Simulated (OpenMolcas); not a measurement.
# BMK/ANO-L-VDZP run of SiF4 (silicon tetrafluoride)

Aim: the vertical singlet–triplet gap of SiF4 (silicon tetrafluoride) at BMK/ANO-L-VDZP, from 2 runs. 

The results are computed with OpenMolcas 26.06.

**What is known from experiment.**

The values below come from reference works and describe gaseous, tetrahedral SiF₄. The standard enthalpy of formation from the elements is −1615.0 ± 0.8 kJ/mol [1], and a second compilation gives −1614.95 ± 0.85 kJ/mol at 298.15 K [3], which is the same figure before rounding. An older value of −370 kcal/mol at 298.15 K [2] is less negative by some 16 kcal/mol, far outside those uncertainties, and is best set aside. For the Si–F bond length, 155.5 pm [7] stands beside an average of 1.561 ± 0.003 Å [8]. The usual value is close to 1.55 Å, which favours the shorter length and makes the longer one doubtful at the level of its stated uncertainty. The symmetric stretch ν₁ (A₁) is put at 800.8 cm⁻¹ [5] and 800 cm⁻¹ [6], and the antisymmetric stretch ν₃ (F₂) at 1029.6 [5], 1031 [4] and 1031.8 cm⁻¹ [6]. Of the bends, ν₂ (E) is given as 264.2 [5] and 268 cm⁻¹ [6], and ν₄ (F₂) as 388.7 [5], 389.4 [6] and 391 cm⁻¹ [4]. The widest disagreement among these frequencies is thus the 4 cm⁻¹ in ν₂, a mode that is forbidden in the infrared.

Photoelectron spectroscopy of the gas gives a Si 2p binding energy of 111.5 eV [9]. In soft X-ray absorption, Rydberg series converge to limits at 110.8 and 111.4 eV [11]; their separation of 0.6 eV matches the familiar spin–orbit splitting of Si 2p, so that they probably mark the 2p₃/₂ and 2p₁/₂ thresholds. Whether the photoelectron value is read as the 2p₃/₂ line or as the statistically weighted mean of the doublet, it lies about half an electronvolt or more above the corresponding energy from the series limits. It is the better guide to the absolute energy, because a series limit depends on the assignment and extrapolation of the series, whereas the splitting is less affected. The average dipole polarizability of the ground state is 5.45 × 10⁻²⁴ cm³ [10]. This is well above the purely electronic polarizability, roughly 3.3 × 10⁻²⁴ cm³, and the excess probably reflects the vibrational contribution of the strongly polar F₂ modes. A calculation with fixed nuclei omits that contribution and would fall far below the tabulated value.

Sources

[1] a printed reference work, on standard thermodynamic data of inorganic substances
[2] a printed reference work, on heats and free energies of formation of inorganic compounds
[3] a printed reference work, on standard thermochemical values of elements and compounds
[4] a printed reference work, on vibrational frequencies and rotational constants of small molecules
[5] a printed reference work, on vibrational frequencies of tetrahedral halogeno compounds
[6] a printed reference work, on vibrational frequencies of small polyatomic molecules
[7] a printed reference work, on bonding and geometry of period 3 fluorides
[8] a printed reference work, on bond lengths and angles of inorganic molecules
[9] a printed reference work, on core-level binding energies from photoelectron spectroscopy
[10] a printed reference work, on average electric dipole polarizabilities of molecules
[11] a printed reference work, on synchrotron absorption and photoionization spectroscopy of molecules

This is context; the session makes no direct comparison.

## Step 1: The molecule

The species is SiF4 (5 atoms), meant as a singlet with charge 0. As SMILES, `F[Si](F)(F)F`. The coordinates come from a GFN2-xTB relaxation.

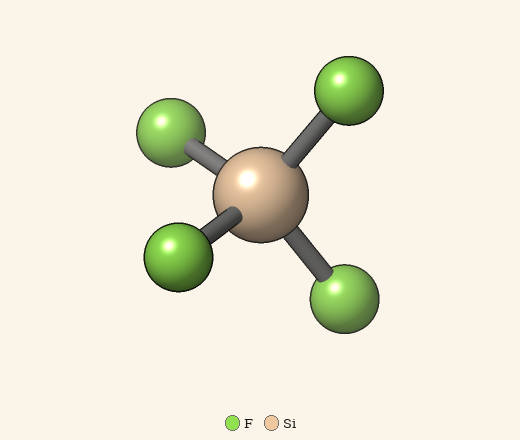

The structure, seen from a chosen angle (fluorine green, silicon light orange).

## Step 2: The energy at BMK/ANO-L-VDZP

job.input

```
* F4Si Kohn-Sham DFT
>>> EXPORT MOLCAS_PRINT=2

&GATEWAY
  Coord
  5
  bohr
  F      0.26796316    -1.49772134     2.53771321
  Si     0.00056692     0.00011338    -0.00024566
  F     -1.98447699     2.16675997     0.34867337
  F     -0.90139936    -1.83339339    -2.14151323
  F      2.61734627     1.16422247    -0.74462768
  Basis = ANO-L-VDZP
  Group = NoSym

&SEWARD

&SCF
  KSDFT = 2
  1.0 HYB_MGGA_X_BMK
  1.0 GGA_C_BMK
  PrOrbitals = 1 1
```

The run is started by

```
$ export MOLCAS_MEM=1860
$ pymolcas job.input > job.log
```

Log (excerpt; [...] marks lines left out):

```text
--- Start Module: gateway ---
[...]
--- Stop Module: gateway /rc=_RC_ALL_IS_WELL_ ---
--- Start Module: seward ---
[...]
      Basis functions           74
--- Stop Module: seward /rc=_RC_ALL_IS_WELL_ ---
[...]
--- Start Module: scf ---
[...]
       Convergence after  10 Iterations
[...]
::    Total KS-DFT energy                            -689.0317325485
[...]
      Total spin, S                                     0.0000000000
[...]
      Total electronic charge=   50.000000
      Total            charge=   -0.000000
[...]
      Dipole Moment (debye):
      Origin of the operator (angstrom)=    0.0000    0.0000   -0.0000
                   X=  3.5318E-03               Y=  1.0297E-03               Z= -1.1151E-03           Total=  3.8441E-03
      Quadrupole Moment (debye*angstrom):
[...]
--- Stop Module: scf /rc=_RC_ALL_IS_WELL_ ---
[...]
```

It took 14 s on 1 thread of Arm Neoverse V1, shared host; peak memory 0.43 GiB.

## Step 3: The triplet, same level

job.input

```
&GATEWAY
Coord
5
bohr
F      0.26796316    -1.49772134     2.53771321
Si     0.00056692     0.00011338    -0.00024566
F     -1.98447699     2.16675997     0.34867337
F     -0.90139936    -1.83339339    -2.14151323
F      2.61734627     1.16422247    -0.74462768
Basis
ANO-L-VDZP
Group
NoSym
&SEWARD
&SCF
UHF
Spin
3
KSDFT
2
1.0 HYB_MGGA_X_BMK
1.0 GGA_C_BMK
PrOrbitals
1 1
```

The run is started by

```
$ export MOLCAS_MEM=1860
$ pymolcas job.input > job.log
```

Log (excerpt; [...] marks lines left out):

```text
--- Start Module: gateway ---
[...]
--- Stop Module: gateway /rc=_RC_ALL_IS_WELL_ ---
--- Start Module: seward ---
[...]
      Basis functions           74
--- Stop Module: seward /rc=_RC_ALL_IS_WELL_ ---
[...]
--- Start Module: scf ---
[...]
       Convergence after  33 Iterations
[...]
::    Total KS-DFT energy                            -688.5994889032
[...]
      Total spin, S                                     1.0030328346
[...]
      Total electronic charge=   50.000000
      Total            charge=   -0.000000
[...]
      Dipole Moment (debye):
      Origin of the operator (angstrom)=    0.0000    0.0000   -0.0000
                   X= -2.8898E-01               Y=  9.5665E-02               Z=  4.5728E-01           Total=  5.4933E-01
      Quadrupole Moment (debye*angstrom):
[...]
--- Stop Module: scf /rc=_RC_ALL_IS_WELL_ ---
[...]
```

It took 36 s on 1 thread of Arm Neoverse V1, shared host; peak memory 0.43 GiB.

## Step 4: What came out

At BMK/ANO-L-VDZP:

```
                                        quantity          value
                           singlet: total energy  -689.03173 Eh
                          singlet: dipole moment         0.00 D
                            singlet: HOMO energy      -14.51 eV
                            singlet: LUMO energy        0.86 eV
                          singlet: HOMO–LUMO gap       15.37 eV
                           triplet: total energy  -688.59949 Eh
                          triplet: dipole moment         0.55 D
     triplet: HOMO energy (highest over α and β)       -3.09 eV
                                   triplet: ⟨S²⟩          2.009
vertical energy of the triplet above the singlet      11.762 eV
```

**Reading.** This program's gradients are faulty for this kind of reference, so any forces in the log (triplet) can't be trusted; the energy can. At this shape the triplet lies 11.76 eV (271 kcal/mol) above the singlet.
